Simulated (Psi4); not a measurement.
**GeH4 (SMILES [H][Ge]([H])([H])[H]): a chain of runs**

We compute a structure relaxation (HF-3c/MINIX), then vibrational wavenumbers, then a single-point energy (CCSD(T)/cc-pVDZ) of GeH4. 

The results are computed with Psi4 1.11.

**What is known from experiment.**

All the values below are taken from reference works and serve as general checks on a calculation rather than fine tests.

The Ge-H bond length of the tetrahedral molecule is given as 1.5251 Å, from infrared and Raman spectroscopy [2], and as 1.527 Å [1]. The two differ by about 0.002 Å, so either can serve as the reference for a computed geometry.

The fundamentals from vibrational spectroscopy are ν1 (a1) at 2106 cm⁻¹, ν2 (e) at 930.9 cm⁻¹, ν3 (t2) at 2113.6 cm⁻¹ and ν4 (t2) at 819.3 cm⁻¹ [3]. The antisymmetric stretch is also listed at 2114 cm⁻¹ [1]. In these older values the two stretches lie about 8 cm⁻¹ apart; later high-resolution work puts them closer still, within roughly 1 cm⁻¹, so their order is a poor test of a harmonic calculation. Against a static calculation, zero-point motion lengthens the bond by roughly 0.01 Å, and anharmonicity lowers the stretching fundamentals by roughly 80 cm⁻¹ from their harmonic values.

Soft X-ray absorption shows Ge 3p excitation lines at 124.7 and 129.7 eV [4]. These compare with energies of core-excited states, not with ground-state orbital energies.

The ⁷³Ge NMR shift is −283.7 ppm relative to Me4Ge [5], probably measured in the liquid or in solution rather than in the gas, so it is only a rough guide for the free molecule; a computed counterpart needs the shielding of both molecules at the same level of theory.

Two energies call for caution. The proton affinity, for formation of GeH5⁺, is 166.2 kcal/mol from work of 1980 [6]; it is tied to the scale of its time, and the later scale is higher. The first ionisation potential is listed as 11.33 eV [6], an old onset value well above the adiabatic threshold of about 10.5 eV from later photoionisation work, and it is not a sound reference for an adiabatic calculation.

Sources

[1] a printed reference work, on XH stretching frequencies of simple hydrides
[2] a printed reference work, on gas-phase molecular structures, bond lengths and angles
[3] a printed reference work, on vibrational frequencies of small polyatomic molecules
[4] a printed reference work, on synchrotron absorption and photoionization spectroscopy of molecules
[5] a printed reference work, on NMR chemical shifts of germanium, tin and lead
[6] a printed reference work, on gas-phase ion energetics and ionization potentials

This is context; the session makes no direct comparison.

## Step 1: Starting point

GeH4 has 5 atoms, charge 0, and is taken as a singlet. SMILES: `[H][Ge]([H])([H])[H]`. The shape comes from GFN2-xTB, which is rough for such elements, and wasn't checked as a minimum. The run starts from this shape.

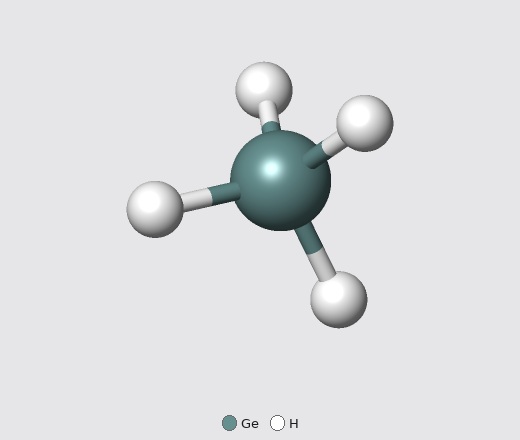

The structure, seen from a chosen angle (germanium teal, hydrogen white).

## Step 2: A geometry optimisation at HF-3c/MINIX (density fitting) (run 1)

input.in reads:

```
memory 1600 MB

molecule m {
  0 1
  Ge     0.000120     0.000440    -0.000220
  H      0.011480    -0.018150     1.481920
  H      1.394900     0.010030    -0.503500
  H     -0.707610     1.213950    -0.473620
  H     -0.698890    -1.206270    -0.504580
}

set geom_maxiter 60

e, wfn = opt("hf-3c", return_wfn=True)
print_variables()
```

Command:

```
$ psi4 input.in input.out -n 1
```

input.out:

```text
[...]
  Running in c1 symmetry.
[...]
  Nuclear repulsion =   46.996950796957861
[...]
  Multiplicity = 1
[...]
  Nalpha       = 18
  Nbeta        = 18
[...]
    Number of basis functions: 36
[...]
   @DF-RHF iter   1: -2076.26761482885831   -3.60331e+00   5.77394e-02 ADIIS/DIIS
[...]
   @DF-RHF iter   6: -2077.39116192327401   -1.81899e-12   8.55441e-10 DIIS
[...]
    Orbital Energies [Eh]
    ---------------------
    Doubly Occupied:
       1A   -405.178110     2A    -52.108950     3A    -46.209645
       4A    -46.209645     5A    -46.209645     6A     -7.166937
       7A     -5.144816     8A     -5.144816     9A     -5.144816
      10A     -1.618595    11A     -1.618594    12A     -1.618593
      13A     -1.614549    14A     -1.614548    15A     -0.729920
      16A     -0.466135    17A     -0.466095    18A     -0.466084
[...]
  @DF-RHF Final Energy: -2077.39116192327401
   => Energetics <=
    Nuclear Repulsion Energy =             45.5584620303288759
    One-Electron Energy =               -2988.4383126905177051
    Two-Electron Energy =                 865.4886635963044910
    Total Energy =                      -2077.3911619232740122
[...]
 Multipole Moments:
 ------------------------------------------------------------------------------------
     Multipole            Electronic (a.u.)      Nuclear  (a.u.)        Total (a.u.)
 ------------------------------------------------------------------------------------
 L = 1.  Multiply by 2.5417464519 to convert [e a0] to [Debye]
 Dipole X            :          0.0002630           -0.0002006            0.0000623
 Dipole Y            :          0.0006730           -0.0005135            0.0001595
 Dipole Z            :         -0.0005468            0.0004172           -0.0001296
 Magnitude           :                                                    0.0002148
[...]
  -Total Gradient:
     Atom            X                  Y                   Z
    ------   -----------------  -----------------  -----------------
       1        0.000012338388     0.000031539312    -0.000025668510
       2       -0.000000010620    -0.000008445210     0.000039139197
       3        0.000038293078    -0.000013593455    -0.000002203172
       4       -0.000030604630     0.000024386733    -0.000005363394
       5       -0.000020016216    -0.000033887380    -0.000005904121
[...]
    Final optimized geometry and variables:
    Molecular point group: c1
    Full point group: C1
    Geometry (in Angstrom), charge = 0, multiplicity = 1:
    GE           0.000002567956     0.000006572266    -0.000005339236
    H            0.011196657680    -0.019209878802     1.529285209898
    H            1.438239497335     0.010938467071    -0.520121242247
    H           -0.728937807094     1.252556515696    -0.488800533004
    H           -0.720686700387    -1.244767161463    -0.519971816453
  Variable Map:
  ----------------------------------------------------------------------------
  "CURRENT ENERGY"                    =>   -2077.391161923274
  "CURRENT REFERENCE ENERGY"          =>   -2077.391161923274
  "DD SOLVATION ENERGY"               =>       0.000000000000
[...]
```

The script printed:

```text
Optimizer: Optimization complete!
```

It took 6 s on 1 thread of AMD EPYC 7B13 (Zen 3), shared host; peak memory 0.23 GiB.

Steps, from the record of the run:

```
step  energy from the first frame kept (eV)  largest force (eV/Å)
   0                                 0.0000                1.0482
   1                                -0.0893                0.2192
   2                                -0.0941                0.0214
   3                                -0.0941                0.0022
```

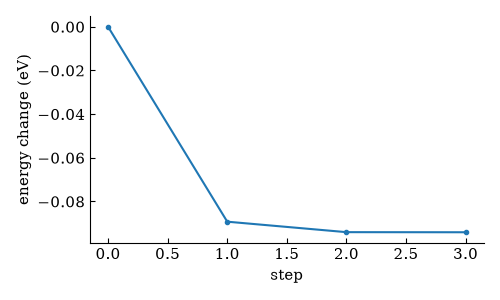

Energy along the run.

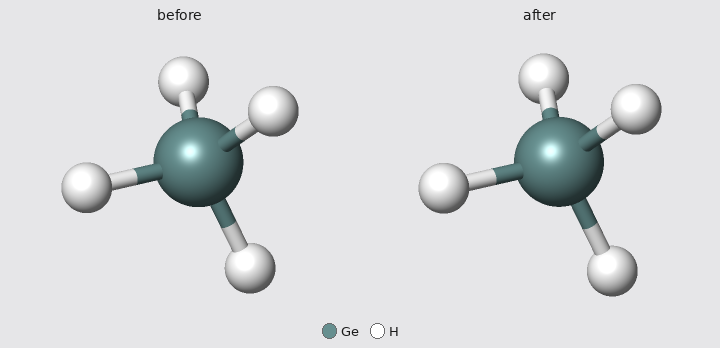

Before and after, at one scale.

After the run. Bond lengths: Ge1–H2 1.529 Å, Ge1–H3 1.529 Å, Ge1–H4 1.529 Å, Ge1–H5 1.529 Å. Angles: H2–Ge1–H3 109.5°, H2–Ge1–H4 109.5°, H2–Ge1–H5 109.5°, H3–Ge1–H4 109.5°, H3–Ge1–H5 109.5°, H4–Ge1–H5 109.5°.

## Step 3: The harmonic vibrations at HF-3c/MINIX (density fitting) (run 2)

geh4.py reads:

```python
import psi4

psi4.set_memory(1600000000)
psi4.set_num_threads(1)
psi4.core.set_output_file('psi4.out', False)

mol = psi4.geometry("""
0 1
Ge
H 1 1.529452
H 1 1.529433 2 109.46569
H 1 1.52943 3 109.49061 2 120.00875
H 1 1.529451 4 109.46901 2 119.98566
""")

psi4.set_options({
    'reference': 'rks',
    't': 600.0,
    'rotational_symmetry_number': 12,
})

E, wfn = psi4.frequencies("hf-3c", return_wfn=True)
print(f'hf-3c energy: {E:.10f} Eh')
print('wavenumbers / cm^-1:', wfn.frequencies().np.round(1))
for k, v in sorted(psi4.core.scalar_variables().items()):
    print(f'{k:45s} {v:18.10f}')
```

Command:

```
$ python geh4.py
```

psi4.out:

```text
gradient() will perform analytic gradient computation.

   => Loading Basis Set <=

    Name: MINIX
    Role: ORBITAL
    Keyword: BASIS

   => HF3C: Empirical Dispersion <=

        s6 =       1.000000
        s8 =       0.877700
        a1 =       0.417100
        a2 =       2.914900

         ---------------------------------------------------------
                                   SCF
                              RKS Reference
                        1 Threads,   1525 MiB Core
         ---------------------------------------------------------

  ==> Geometry <==

    Molecular point group: c1
    Full point group: C1

    Geometry (in Angstrom), charge = 0, multiplicity = 1:

[... 94 lines left out ...]
   @DF-RKS iter SAD: -2072.54164190181154   -2.07254e+03   0.00000e+00
[... 4 lines left out ...]
   @DF-RKS iter   5: -2077.39115793194060   -1.19147e-04   4.41794e-05 DIIS
[... 4 lines left out ...]
  Energy and wave function converged.
[... 36 lines left out ...]
    Two-Electron Energy =                 865.4886642631956875
[... 208 lines left out ...]
                           Total Energy        Delta E     RMS |[F,P]|
[... 5 lines left out ...]
   @DF-RKS iter   4: -2077.39103878556261   -1.26469e-02   2.90908e-04 ADIIS/DIIS
[... 4 lines left out ...]
   @DF-RKS iter   9: -2077.39116192478423   -2.72848e-12   2.03395e-09 DIIS
[... 36 lines left out ...]
    One-Electron Energy =               -2988.4383144766284204
[... 18 lines left out ...]
 Dipole Z            :         -0.0005526            0.0004216           -0.0001310
[... 24 lines left out ...]
       Center              X                  Y                   Z               Mass
    ------------   -----------------  -----------------  -----------------  -----------------
         GE          -0.000006492256     0.000002631634    -0.000005396102    73.921177761000
         H           -0.000006492256     0.000002631634     1.529446603898     1.007825032230
         H           -0.000006492256     1.442015096735    -0.509677204212     1.007825032230
         H           -1.248521269607    -0.721423204110    -0.509820793237     1.007825032230
         H            1.249010443114    -0.720787547320    -0.509552817334     1.007825032230

  Nuclear repulsion =   45.558463147419971

  ==> Basis Set <==

  Basis Set: MINIX
    Blend: MINIX
    Number of shells: 16
    Number of basis functions: 36
    Number of Cartesian functions: 39
    Spherical Harmonics?: true
    Max angular momentum: 2

  ==> DFJKGrad: Density-Fitted SCF Gradients <==

    Gradient:                    2
    J tasked:                  Yes
    K tasked:                  Yes
    wK tasked:                  No
    Integrals threads:           1
    Memory [MiB]:             1144
    Schwarz Cutoff:          1E-12
    Fitting Condition:       1E-10

   => Auxiliary Basis Set <=

  Basis Set: (MINIX AUX)
    Blend: DEF2-UNIVERSAL-JKFIT
    Number of shells: 84
    Number of basis functions: 338
    Number of Cartesian functions: 451
    Spherical Harmonics?: true
    Max angular momentum: 5
```

The script printed:

```text
Traceback (most recent call last):
  File "geh4.py", line 22, in <module>
    E, wfn = psi4.frequencies("hf-3c", return_wfn=True)
RuntimeError: Engine::lmax_exceeded -- angular momentum limit exceeded
```

Run time: 4.5 s. Hardware: 1 thread of AMD EPYC 7B13 (Zen 3), shared host; peak memory 0.26 GiB.

The program stopped with an error.

## Step 4: The energy at CCSD(T)/cc-pVDZ (run 3)

input.in reads:

```
memory 1600 mb

molecule {
  0 1
  Ge
  H 1 R2
  H 1 R3 2 A3
  H 1 R4 3 A4 2 D4
  H 1 R5 4 A5 2 D5

  R2 = 1.529452
  R3 = 1.529433
  A3 = 109.46569
  R4 = 1.52943
  A4 = 109.49061
  D4 = 120.00875
  R5 = 1.529451
  A5 = 109.46901
  D5 = 119.98566
  symmetry c1
}

set basis cc-pVDZ
set scf_type pk
set freeze_core true

energy("ccsd(t)")
```

Command:

```
$ psi4 -n 1 input.in input.out
```

input.out:

```text
[...]
  Running in c1 symmetry.
[...]
  Nuclear repulsion =   45.558463147419964
[...]
  Multiplicity = 1
[...]
  Nalpha       = 18
  Nbeta        = 18
[...]
    Number of basis functions: 47
[...]
   @RHF iter   1: -2076.97780945563500   -3.57538e+00   2.32854e-02 DIIS/ADIIS
[...]
   @RHF iter   9: -2077.64334154025028   -2.27374e-12   9.57919e-10 DIIS
[...]
    Orbital Energies [Eh]
    ---------------------
    Doubly Occupied:
       1A   -405.286504     2A    -52.189212     3A    -46.278003
       4A    -46.278002     5A    -46.278002     6A     -7.206387
       7A     -5.181105     8A     -5.181105     9A     -5.181104
      10A     -1.648245    11A     -1.648244    12A     -1.648243
      13A     -1.644104    14A     -1.644104    15A     -0.740009
      16A     -0.472251    17A     -0.472211    18A     -0.472200
[...]
  @RHF Final Energy: -2077.64334154025028
   => Energetics <=
    Nuclear Repulsion Energy =             45.5584631474199639
    One-Electron Energy =               -2987.5055356935781674
    Two-Electron Energy =                 864.3037310059082756
    Total Energy =                      -2077.6433415402498213
[...]
 Multipole Moments:
 ------------------------------------------------------------------------------------
     Multipole            Electronic (a.u.)      Nuclear  (a.u.)        Total (a.u.)
 ------------------------------------------------------------------------------------
 L = 1.  Multiply by 2.5417464519 to convert [e a0] to [Debye]
 Dipole X            :         -0.0007394            0.0005073           -0.0002321
 Dipole Y            :          0.0002997           -0.0002056            0.0000941
 Dipole Z            :         -0.0006145            0.0004216           -0.0001928
 Magnitude           :                                                    0.0003161
[...]
      * MP2 total energy                      = -2077.776654224188860
[...]
      * CCSD total energy                     = -2077.806037229919639
[...]
      * CCSD(T) total energy                  = -2077.809567685727870
[...]
```

Wall time 8.4 s (1 thread of AMD EPYC 7B13 (Zen 3), shared host); peak memory 0.38 GiB.

## Step 5: Results

| quantity | value |
| --- | --- |
| run 1, HF-3c/MINIX: total energy at the end | -2077.39116 Eh |
| run 1, HF-3c/MINIX: dipole moment | 0.00 D |
| run 1, HF-3c/MINIX: HOMO energy | -12.68 eV |
| run 1, HF-3c/MINIX: LUMO energy | 6.84 eV |
| run 1, HF-3c/MINIX: HOMO–LUMO gap | 19.53 eV |
| run 3, CCSD(T)/cc-pVDZ: total energy | -2077.80957 Eh |
| run 3, CCSD(T)/cc-pVDZ: HOMO energy (Hartree–Fock orbitals) | -12.85 eV |
| run 3, CCSD(T)/cc-pVDZ: LUMO energy (Hartree–Fock orbitals) | 4.57 eV |
| run 3, CCSD(T)/cc-pVDZ: HOMO–LUMO gap (Hartree–Fock orbitals) | 17.42 eV |
| run 3, CCSD(T)/cc-pVDZ: correlation energy (9 core orbitals frozen) | -166.2 mEh |
| run 3, CCSD(T)/cc-pVDZ: (T) correction | -3.53 mEh |
| run 3, CCSD(T)/cc-pVDZ: T1 diagnostic | 0.008 |
| run 2, HF-3c/MINIX | no result (crashed) |

**Reading.** The optimisation (run 1, HF-3c/MINIX) took 4 steps and changed the energy by -0.094 eV. The triples (run 3, CCSD(T)/cc-pVDZ) make up 2.1 % of the correlation energy. 1 of the 3 runs did not end normally.
